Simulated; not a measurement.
**quartet SiH: levels of theory compared**

Wanted: a comparison of 6 runs (U-wB97X/3-21G, UPBE0/3-21G, U-r2SCAN0/6-311G**, USVWN5/6-311G**, UCCSDT/3-21G, UCCSDTQ/3-21G) of quartet SiH. 

The results are computed with an electronic-structure code.

66 further runs of the same task are left out: 2 that didn't finish, 64 set aside as unsound or not needed.

**What is known from experiment.**

Silylidyne, SiH: measured properties of the free radical

All values refer to the gas-phase diatomic molecule and, apart from the plasma measurement, describe its ground state. All are taken from reference works.

Electronic spectroscopy gives the rotational constant of the X ²Π state, B_e = 7.500 cm⁻¹ [5]. For ²⁸SiH this constant corresponds to the compiled bond lengths, which are 1.520 Å [2] and 1.521 Å [3].

For the vibration, molecular spectroscopy gives a harmonic wavenumber ω_e of 2045 cm⁻¹ for ²⁸SiH [4], while another compilation has 2041.8 cm⁻¹ [2]. Both are harmonic constants, so they compare directly with a calculated harmonic frequency and not with an anharmonic fundamental.

Laser-induced fluorescence detects the radical in silane or disilane plasmas, where it is excited from X ²Π to A ²Δ at 413 nm [6]. This corresponds to a photon energy of about 3.0 eV.

The compiled dissociation energy D₀ is 3.06 eV [4]. It is counted from the lowest vibrational level, so a well depth calculated without zero-point energy should be larger by roughly 0.13 eV, which far exceeds the last digit quoted.

Compiled thermochemical data give an enthalpy of formation from the elements of 376.6 ± 8.4 kJ/mol at 298 K [1]. That uncertainty, nearly 0.1 eV, limits how closely the value can test a calculated energy.

Sources

[1] a printed reference work, on enthalpies of formation of free radicals
[2] a printed reference work, on ab initio calculations of small molecule properties
[3] a printed reference work, on bond force constants and lengths of diatomic molecules
[4] a printed reference work, on spectroscopic constants of diatomic molecules
[5] a printed reference work, on spectroscopic constants of diatomic molecules
[6] a printed reference work, on laser-induced fluorescence detection of plasma species

This is context; the session makes no direct comparison.

## Step 1: The system as given

The species is SiH (2 atoms), meant as a quartet with charge 0. SMILES of the parent species: `[SiH]`. The shape is that of a GFN2-xTB optimisation. That shape belongs to the parent species and isn't relaxed for this state.

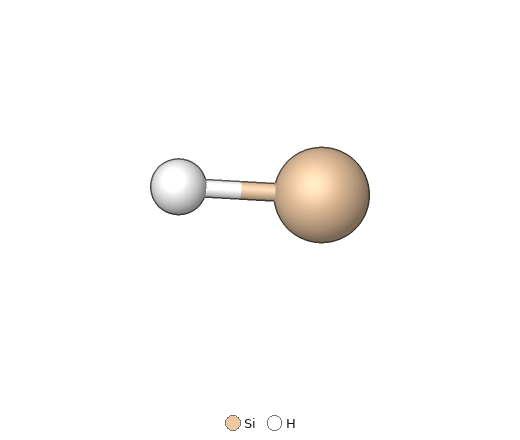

The structure, seen from a chosen angle (silicon light orange, hydrogen white).

## Step 2: A single-point energy at U-wB97X/3-21G (run 1)

The input, job.yaml:

```yaml
crystal:
  periodic: [false, false, false]
  atoms:
    - {symbol: Si, position_ang: [0.000000, 0.000000, 0.000000]}
    - {symbol: H, position_ang: [0.000000, 0.000000, 1.516560]}
basis:
  gaussian:
    orbitals: 3-21G.json
total_charge: 0
magnetization:
  spin_polarized: true
  initial_magnetization: 3
hamiltonian:
  xc: {name: wB97X}
accuracy: high
```

The basis set 3-21G is read from a file made from the Basis Set Exchange's data (not shown).

Launch:

```console
$ dft run job.yaml --threads 1 --pin off --max-ram 2610MiB --events-out events.jsonl --progress --plain --runs-dir runs
```

Output:

```text
Warning: RAYON_NUM_THREADS=1 ignored (pool sized by the plan → 1); use --threads N
Functional definition: wB97X
  name "wB97X"
  parameter omega = 0.3/bohr
  parameter cx = 0.157706
  parameter cx1 = 0.726479
  parameter cx2 = 1.04760
  parameter cx3 = -5.70635
  parameter cx4 = 13.2794
  parameter css1 = -4.33879
  parameter css2 = 18.2308
  parameter css3 = -31.7430
  parameter css4 = 17.2901
  parameter cos1 = 2.37031
  parameter cos2 = -11.3995
  parameter cos3 = 6.58405
  parameter cos4 = -3.78132
  exchange = spin_sum(e_x_unif_sr(omega)*poly(b97_u_x, 1 - cx, cx1, cx2, cx3, cx4)) + cx*exact_x_sr(omega)
      + exact_x_lr(omega)
  correlation = spin_sum(e_c_pw_same_spin*poly(b97_u_same, 1, css1, css2, css3, css4))
      + integral(e_c_pw_opposite_spin*poly(b97_u_opposite, 1, cos1, cos2, cos3, cos4))
284 factors; integrals over basis functions are off by at most 2.9e-9 eV
115 factors; integrals over basis functions are off by at most 1.3e-9 eV
mean field evaluation 1: about -7846.9391 eV, gradient 3.6e0 eV
mean field evaluation 2: about -7847.1091 eV, gradient 1.0e0 eV
mean field evaluation 4: about -7847.1333 eV, gradient 2.0e-1 eV
mean field evaluation 8: about -7847.1327 eV, gradient 6.9e-3 eV
mean field evaluation 16: about -7847.1327 eV, gradient 1.8e-8 eV
mean field -7847.13265177 eV, -288.3768059749 hartree, gradient 1.7e-8 eV, S^2 3.751981; 0 other end points of the search recorded, 0 dependent functions left out
reference -7847.13265160 eV, -288.3768059689 hartree; 9, 6 occupied and 6, 9 virtual orbitals, 284 factors
Total energy: -7847.13265160 eV, -288.3768059689 hartree
```

Run time: 2.9 s. Hardware: 1 thread of Arm Neoverse V2, shared host; peak memory 0.22 GiB.

## Step 3: A single-point energy at UPBE0/3-21G (run 2)

The input, molecule.yaml:

```yaml
crystal:
  periodic: [false, false, false]
  atoms:
    - {symbol: Si, position_ang: [0.000000, 0.000000, 0.000000]}
    - {symbol: H, position_ang: [0.000000, 0.000000, 1.516560]}
basis:
  gaussian: {orbitals: 3-21G.json}
hamiltonian: {xc: {name: PBE0}}
magnetization: {spin_polarized: true, initial_magnetization: 3}
accuracy: high
```

The basis set 3-21G is read from a file made from the Basis Set Exchange's data (not shown).

Launch:

```console
$ dft run molecule.yaml --threads 1 --pin off --max-ram 2610MiB --events-out events.jsonl --progress --plain --runs-dir runs
```

Output:

```text
Warning: RAYON_NUM_THREADS=1 ignored (pool sized by the plan → 1); use --threads N
Functional definition: PBE0
  name "PBE0"
  parameter a = 0.25
  parameter kappa = 0.804
  parameter beta = 0.06672455060314922
  exchange = (1 - a)*pbe_x(kappa = kappa, mu = beta*pi^2/3) + a*exact_x
  correlation = pbe_c(beta = beta)
284 factors; integrals over basis functions are off by at most 2.9e-9 eV
mean field evaluation 1: about -7844.2030 eV, gradient 2.5e0 eV
mean field evaluation 2: about -7844.2999 eV, gradient 1.5e0 eV
mean field evaluation 4: about -7844.3265 eV, gradient 1.2e-1 eV
mean field evaluation 8: about -7844.3276 eV, gradient 1.9e-3 eV
mean field evaluation 16: about -7844.3276 eV, gradient 6.6e-9 eV
mean field -7844.32755448 eV, -288.2737205509 hartree, gradient 6.6e-9 eV, S^2 3.750440; 0 other end points of the search recorded, 0 dependent functions left out
reference -7844.32755620 eV, -288.2737206140 hartree; 9, 6 occupied and 6, 9 virtual orbitals, 284 factors
Total energy: -7844.32755620 eV, -288.2737206140 hartree
```

Wall time 0.56 s (1 thread of Arm Neoverse V2, shared host).

Runs 3 to 5 aren't shown in full; the table further down has their settings and results.

## Step 4: The energy at UCCSDTQ/3-21G (run 6)

The input, in.yaml:

```yaml
crystal:
  periodic: [false, false, false]
  atoms:
    - {symbol: Si, position_ang: [0.000000, 0.000000, 0.000000]}
    - {symbol: H, position_ang: [0.000000, 0.000000, 1.516560]}
basis:
  gaussian: {orbitals: 3-21G.json}
magnetization: {spin_polarized: true, initial_magnetization: 3}
accuracy: high
scf: {omitted_lower_state_checks: [cluster_reference, increment]}
correlation: {method: ccsdtq, frozen_orbitals: {H: 0, Si: 5}}
```

The basis set 3-21G is read from a file made from the Basis Set Exchange's data (not shown).

Launch:

```console
$ dft run in.yaml --threads 1 --pin off --max-ram 2610MiB --events-out events.jsonl --progress --plain --runs-dir runs
```

Output:

```text
Warning: RAYON_NUM_THREADS=1 ignored (pool sized by the plan → 1); use --threads N
[... 11 lines left out ...]
5 core orbitals not correlated: weight in the atoms' cores, before any rotation towards them, 1.000 or more for the frozen orbitals, at most 0.000 for the correlated occupied ones
[... 20 lines left out ...]
Total energy: -7834.46377628 eV, -287.9112333881 hartree
Checks for a lower state left out: cluster_reference, increment
```

Wall time 4.2 s (1 thread of Arm Neoverse V2, shared host); peak memory 0.11 GiB.

## Step 5: Overview of the runs

| run | level | frozen core orbitals | energy (Eh) | ⟨S²⟩ | wall time |
| --- | --- | --- | --- | --- | --- |
| 1 | U-wB97X/3-21G | – | -288.376806 | 3.752 | 2.9 s |
| 2 | UPBE0/3-21G | – | -288.273721 | 3.750 | 0.56 s |
| 3 | U-r2SCAN0/6-311G** | – | -289.902223 | 3.752 | 2.1 s |
| 4 | USVWN5/6-311G** | – | -288.755784 | 3.750 | 0.48 s |
| 5 | UCCSDT/3-21G | 5 | -287.911221 | 3.751 | 0.48 s |
| 6 | UCCSDTQ/3-21G | 5 | -287.911233 | 3.751 | 4.2 s |

## Step 6: Results

| quantity | value |
| --- | --- |
| run 6: total energy | -287.91123 Eh |
| run 6: correlation energy (5 core orbitals frozen) | -33.1 mEh |
| run 6: ⟨S²⟩ of the reference determinant | 3.751 |
| run 6: T1 diagnostic | 0.011 |

What this shows: Totals of different functionals can't be ranked against each other. All runs together took 11 s, the longest 4.2 s.
